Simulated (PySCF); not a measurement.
# HF/STO-3G run of NaI (Sodium Iodide)

Aim: the vertical singlet–triplet gap of NaI (Sodium Iodide) at HF/STO-3G, from 2 runs. The job is set up through a Python script.

Program for the calculation: PySCF 2.14.0.

5 further runs of the same task are left out: 5 set aside as unsound or not needed.

**Experimental background.**

The values below are for the diatomic molecule in the gas phase and come from reference works; they suit a general comparison better than a fine test.

The equilibrium bond length $R_e$ is $2.711\ \text{Å}$ [7]. The electric dipole moment is $9.236\ \mathrm{D}$ [5], also given as $9.24\ \mathrm{D}$ [4]. The nuclear quadrupole coupling of $^{127}\mathrm{I}$ has a magnitude of $259.87\ \mathrm{MHz}$ [8]; this is an old value, and later measurements differ from it slightly.

The dissociation energy $D_0$, counted from the vibrational ground state, is $3.00\ \mathrm{eV}$ [7]. Another compilation gives the bond energy as $297\ \mathrm{kJ\,mol^{-1}}$ [6], or about $3.1\ \mathrm{eV}$. Spin-orbit coupling in the free iodine atom lowers the dissociation limit by about $0.3\ \mathrm{eV}$, so a calculation without it gives too strong a bond. Zero-point motion matters far less, placing $D_0$ only about $0.02\ \mathrm{eV}$ below the well depth.

The first ionisation energy is listed as $7.64\ \mathrm{eV}$ [3]. An appearance potential of $8.7 \pm 0.3\ \mathrm{eV}$ for the parent ion $\mathrm{NaI^+}$, measured on the vapour [2], is an old result from linear extrapolation and lies about $1\ \mathrm{eV}$ above the photoionisation threshold; the lower value is therefore preferred. The electron affinity of the molecule is $0.865 \pm 0.01\ \mathrm{eV}$ [1].

Sources

[1] a printed reference work, on electron affinities of molecules and radicals
[2] a printed reference work, on appearance potentials of alkali halide vapours
[3] a printed reference work, on ionisation energies of gas-phase atoms and small molecules
[4] a printed reference work, on molecular shape, bond polarity and dipole moments
[5] a printed reference work, on electric dipole moments of small molecules
[6] a printed reference work, on melting points, boiling points and bond dissociation energies
[7] a printed reference work, on ionic bonding in alkali halide molecules
[8] a printed reference work, on nuclear quadrupole coupling in diatomic halides

The runs below aren't set against these values.

### Step 1. The structure to begin with

The species is NaI (2 atoms), meant as a singlet with charge 0. SMILES: `[Na][I]`. Geometry: a GFN2-xTB relaxation, a rough one for these elements and not checked as a minimum.

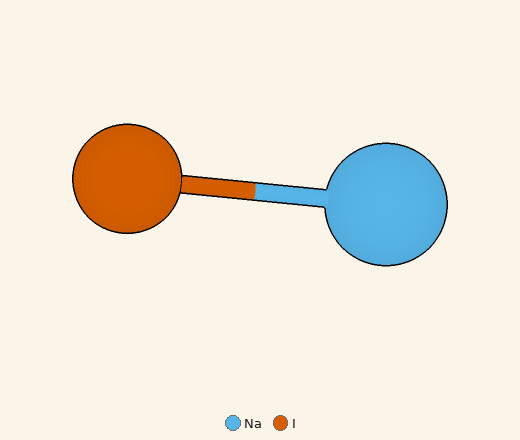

The structure, seen from a chosen angle (sodium blue, iodine orange).

### Step 2. The energy at HF/STO-3G

Contents of input.xyz:

```xyz
2

Na     0.000000     0.000000     0.000000
I      0.000000     0.000000     2.803120
```

Contents of calc.py:

```python
from pyscf import gto

mol = gto.M(
    atom='input.xyz',
    max_memory=1860,
    verbose=3,
    spin=0,
    basis='sto-3g',
)

mf = mol.RHF()
mf.conv_tol = 1e-10
mf.kernel()
if not mf.converged:
    mf = mf.newton().run(mf.mo_coeff, mf.mo_occ)

e_tot = mf.e_tot
print(f'total energy: {e_tot:.8f} hartree')
```

On the command line:

```
$ OMP_NUM_THREADS=1 python calc.py
```

What it wrote:

```text
converged SCF energy = -7010.61932722134
total energy: -7010.61932722 hartree
```

It took 0.73 s on 1 thread of Arm Neoverse V2, shared host; peak memory 0.13 GiB.

### Step 3. The triplet at the same level

Contents of run.py:

```python
from pyscf import gto, scf

molecule = gto.Mole()
molecule.atom = '''
Na       0.000000       0.000000       0.000000
I        0.000000       0.000000       2.803120
'''
molecule.charge = 0
molecule.basis = 'sto-3g'
molecule.spin = 2
molecule.max_memory = 1860
molecule.verbose = 4
molecule.build()

mf = scf.UHF(molecule)
mf.conv_tol = 1e-10
mf.kernel()
if not mf.converged:
    mf = mf.newton().run(mf.mo_coeff, mf.mo_occ)

etot = mf.e_tot
print(f'total energy: {etot:.8f} hartree')
```

On the command line:

```
$ OMP_NUM_THREADS=1 python run.py
```

What it wrote:

```text
PySCF version 2.14.0

[INPUT] num. atoms = 2
[INPUT] num. electrons = 64
[INPUT] charge = 0
[INPUT] spin (= nelec alpha-beta = 2S) = 2
[INPUT] symmetry False subgroup None
[INPUT] Mole.unit = angstrom
[INPUT] Symbol           X                Y                Z      unit          X                Y                Z       unit  Magmom
[INPUT]  1 Na     0.000000000000   0.000000000000   0.000000000000 AA    0.000000000000   0.000000000000   0.000000000000 Bohr   0.0
[INPUT]  2 I      0.000000000000   0.000000000000   2.803120000000 AA    0.000000000000   0.000000000000   5.297129094291 Bohr   0.0

nuclear repulsion = 110.059617128899
number of shells = 16
number of NR pGTOs = 108
number of NR cGTOs = 36
basis = sto-3g
ecp = {}

[... 19 lines left out ...]
[... the frontier-level lines of each cycle are left out ...]
[... 1 line left out ...]
[... 5 lines left out ...]
[... 5 lines left out ...]
[... 5 lines left out ...]
[... 5 lines left out ...]
[... 5 lines left out ...]

cycle= 6 E= -7010.32478482512  delta_E= -1.24e-07  |g|= 6.15e-05  |ddm|= 0.00106


cycle= 7 E= -7010.3247848291  delta_E= -3.97e-09  |g|= 8.3e-06  |ddm|= 0.000173


cycle= 8 E= -7010.32478482916  delta_E= -6.73e-11  |g|= 8.39e-07  |ddm|= 2e-05


Extra cycle  E= -7010.32478482917  delta_E= -1.82e-12  |g|= 2.59e-07  |ddm|= 8.62e-07
converged SCF energy = -7010.32478482917  <S^2> = 2.0003922  2S+1 = 3.0002615
total energy: -7010.32478483 hartree
```

Run time: 0.63 s. Hardware: 1 thread of Arm Neoverse V2, shared host; peak memory 0.13 GiB.

### Step 4. Results

At HF/STO-3G:

| quantity | value |
| --- | --- |
| singlet: total energy | -7010.61933 Eh |
| singlet: dipole moment | 11.51 D |
| singlet: HOMO energy | -3.80 eV |
| singlet: LUMO energy | 9.75 eV |
| singlet: HOMO–LUMO gap | 13.55 eV |
| triplet: total energy | -7010.32478 Eh |
| triplet: dipole moment | 1.22 D |
| triplet: ⟨S²⟩ | 2.000 |
| vertical energy of the triplet above the singlet | 8.015 eV |

**Reading.** At this shape the triplet lies 8.01 eV (773 kJ/mol) above the singlet. In a minimal basis such a difference can be off by several eV, whatever the method. Relativity is left out (singlet) although the molecule holds a heavy atom. Relativity is left out (triplet) although the molecule holds a heavy atom.
